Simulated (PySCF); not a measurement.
**triplet CF2: levels of theory compared**

We compute a comparison of 5 runs (UB3LYP/def2-TZVPPD, UBHLYP/def2-TZVPPD, UCAM-B3LYP/def2-TZVPPD, UM06-L/def2-TZVPPD, UPBE0/def2-TZVPPD) of triplet CF2. Input form: a Python script.

The calculation is run with PySCF 2.14.0.

1 further run of the same task is left out (set aside as unsound or not needed).

**Experimental background.**

Difluorocarbene is a bent triatomic molecule with a singlet ground state, X ¹A₁. The values below are for the gas and come from reference works.

The rotational constants of the ground vibrational level are A₀ = 2.947 cm⁻¹, B₀ = 0.417 cm⁻¹ and C₀ = 0.365 cm⁻¹ [6], which make the molecule a nearly prolate asymmetric top. The F–C–F angle is 104.9° in the r₀ structure [6], an effective geometry that includes zero-point motion. The electric dipole moment is given as 0.47 D [4] and 0.46 D [5].

The enthalpy of formation from the elements, derived from a photoionization onset, is −199.7 ± 5.6 kJ/mol at 0 K and −199.2 ± 5.6 kJ/mol at 298 K [1]. Another compiled value at 298 K is −194.1 ± 9.2 kJ/mol [3], which agrees within the uncertainties. An old value for 0 K, −43.6 ± 1.5 kcal/mol [2], or about −180 kJ/mol, is less negative than later work indicates, and its stated uncertainty should not be relied on. In a comparison made through atomization energies, the zero-point energy of CF₂, roughly 18 kJ/mol, has to be subtracted from the static binding energy; it is larger than any of these uncertainties.

The electron affinity is listed as 0.165 ± 0.01 eV [8]. This is an older value, and later work gives about 0.18 eV.

In fluorocarbon plasmas, CF₂ has been detected by laser-induced fluorescence with excitation at 226 nm in the A ¹B₁ ← X ¹A₁ system [7]. That wavelength pumps a high vibronic band. It is neither the absorption maximum nor the band origin, which lies near 270 nm, and so is not a vertical or adiabatic excitation energy.

Sources

[1] a printed reference work, on dissociative photoionization thermochemistry of fluorinated ethenes
[2] a printed reference work, on enthalpies of formation of small gas molecules
[3] a printed reference work, on heats of formation of free radicals
[4] a printed reference work, on electric dipole moments of small molecules
[5] a printed reference work, on gas-phase electric dipole moments of small molecules
[6] a printed reference work, on rotational constants and geometry of small molecules
[7] a printed reference work, on laser-induced fluorescence detection of plasma species
[8] a printed reference work, on electron affinities of molecules and radicals

The runs below aren't set against these values.

### 1 The structure to begin with

CF2: 3 atoms, total charge 0, spin state triplet. SMILES of the parent species: `F[C]F`. The coordinates come from a GFN2-xTB relaxation. That shape belongs to the parent species and isn't relaxed for this state.

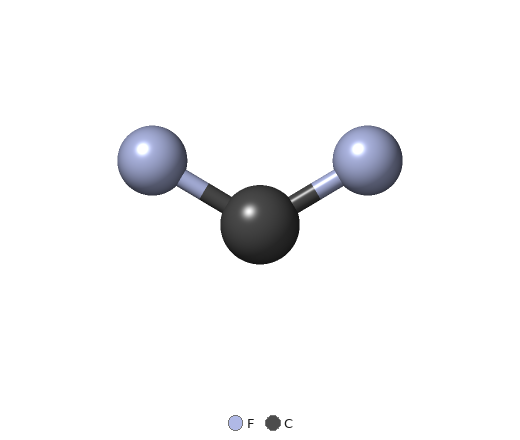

Viewed from a chosen angle; fluorine light blue, carbon dark grey.

### 2 The energy at UB3LYP/def2-TZVPPD (run 1)

File calc.py:

```python
from pyscf import gto, dft

system = gto.M(
    atom='''
F    0.396940   1.032800   0.332770
C    0.326820  -0.272180   0.149730
F   -0.723760  -0.760620  -0.482500
''',
    max_memory=1860,
    basis='def2-tzvppd',
    charge=0,
    verbose=3,
    spin=2,
)

mf = dft.UKS(system)
mf.xc = 'b3lyp'
mf.grids.level = 5
mf.conv_tol = 1e-10
mf.kernel()
if not mf.converged:
    mf = mf.newton().run(mf.mo_coeff, mf.mo_occ)

e_tot = mf.e_tot
print('Final energy', e_tot)
```

Started as:

```
$ OMP_NUM_THREADS=1 python calc.py
```

The log of the run:

```text
WARN: HOMO -0.0873335962510673 >= LUMO -0.258730423136431

converged SCF energy = -237.724778590774  <S^2> = 2.0035747  2S+1 = 3.0023822
Final energy -237.72477859077435
```

It took 35 s on 1 thread of Arm Neoverse N1, shared host; peak memory 0.63 GiB.

### 3 A single-point energy at UBHLYP/def2-TZVPPD (run 2)

File calc.py:

```python
from pyscf import gto, dft

mol = gto.M(
    atom='F 0.396940 1.032800 0.332770; C 0.326820 -0.272180 0.149730; F -0.723760 -0.760620 -0.482500',
    verbose=3,
    basis='def2-tzvppd',
    spin=2,
    max_memory=1860,
)

mf = dft.UKS(mol)
mf.xc = 'bhandhlyp'
mf.conv_tol = 1e-10
mf.grids.level = 5
mf.kernel()
if not mf.converged:
    mf = mf.newton().run(mf.mo_coeff, mf.mo_occ)

etot = mf.e_tot
print('E = %.10f Eh' % etot)
```

Started as:

```
$ OMP_NUM_THREADS=1 python calc.py
```

The log of the run:

```text
WARN: HOMO -0.0565414553342372 >= LUMO -0.264276459612812

converged SCF energy = -237.63079688109  <S^2> = 2.0050343  2S+1 = 3.0033543
E = -237.6307968811 Eh
```

Wall time 40 s (1 thread of Arm Neoverse N1, shared host); peak memory 0.62 GiB.

Runs 3 to 4 aren't shown in full; the table further down has their settings and results.

### 4 The energy at UPBE0/def2-TZVPPD (run 5)

File input.py:

```python
from pyscf import gto, dft

mol = gto.M(
    atom='F 0.396940 1.032800 0.332770; C 0.326820 -0.272180 0.149730; F -0.723760 -0.760620 -0.482500',
    basis='def2-tzvppd',
    charge=0,
    spin=2,
    verbose=4,
    max_memory=1860,
)

mf = dft.UKS(mol)
mf.xc = 'pbe0'
mf.grids.level = 5
mf.conv_tol = 1e-10
mf.kernel()
if not mf.converged:
    mf = mf.newton().run(mf.mo_coeff, mf.mo_occ)

etot = mf.e_tot
print('E(%s) = %.9f' % ('PBE0', etot))
```

Started as:

```
$ OMP_NUM_THREADS=1 python input.py
```

The log of the run:

```text
PySCF version 2.14.0

[... 51 lines left out ...]
WARN: HOMO -0.0803352155652171 >= LUMO -0.257753603182724
[... 46 lines left out ...]
converged SCF energy = -237.493145210799  <S^2> = 2.0038028  2S+1 = 3.0025342
E(PBE0) = -237.493145211
```

Run time: 36 s. Hardware: 1 thread of Arm Neoverse N1, shared host; peak memory 0.63 GiB.

### 5 The series

| run | level | energy (Eh) | dipole moment (D) | HOMO energy (eV) | LUMO energy (eV) | wall time |
| --- | --- | --- | --- | --- | --- | --- |
| 1 | UB3LYP/def2-TZVPPD | -237.724779 | 0.38 | -6.01 | -4.62 | 35 s |
| 2 | UBHLYP/def2-TZVPPD | -237.630797 | 0.57 | -8.06 | -3.07 | 40 s |
| 3 | UCAM-B3LYP/def2-TZVPPD | -237.662215 | 0.42 | -7.85 | -3.17 | 51 s |
| 4 | UM06-L/def2-TZVPPD | -237.684263 | 0.35 | -4.57 | -4.38 | 80 s |
| 5 | UPBE0/def2-TZVPPD | -237.493145 | 0.40 | -6.34 | -3.86 | 36 s |

### 6 Summary of results

```
                                 quantity          value
                      run 5: total energy  -237.49315 Eh
                     run 5: dipole moment         0.40 D
run 5: HOMO energy (highest over α and β)       -6.34 eV
 run 5: LUMO energy (lowest over α and β)       -3.86 eV
                              run 5: ⟨S²⟩          2.004
```

The dipole moment (its size) runs from 0.35 D (UM06-L/def2-TZVPPD) to 0.57 D (UBHLYP/def2-TZVPPD). Totals of different functionals can't be ranked against each other. All runs together took 4 min, the longest 80 s.
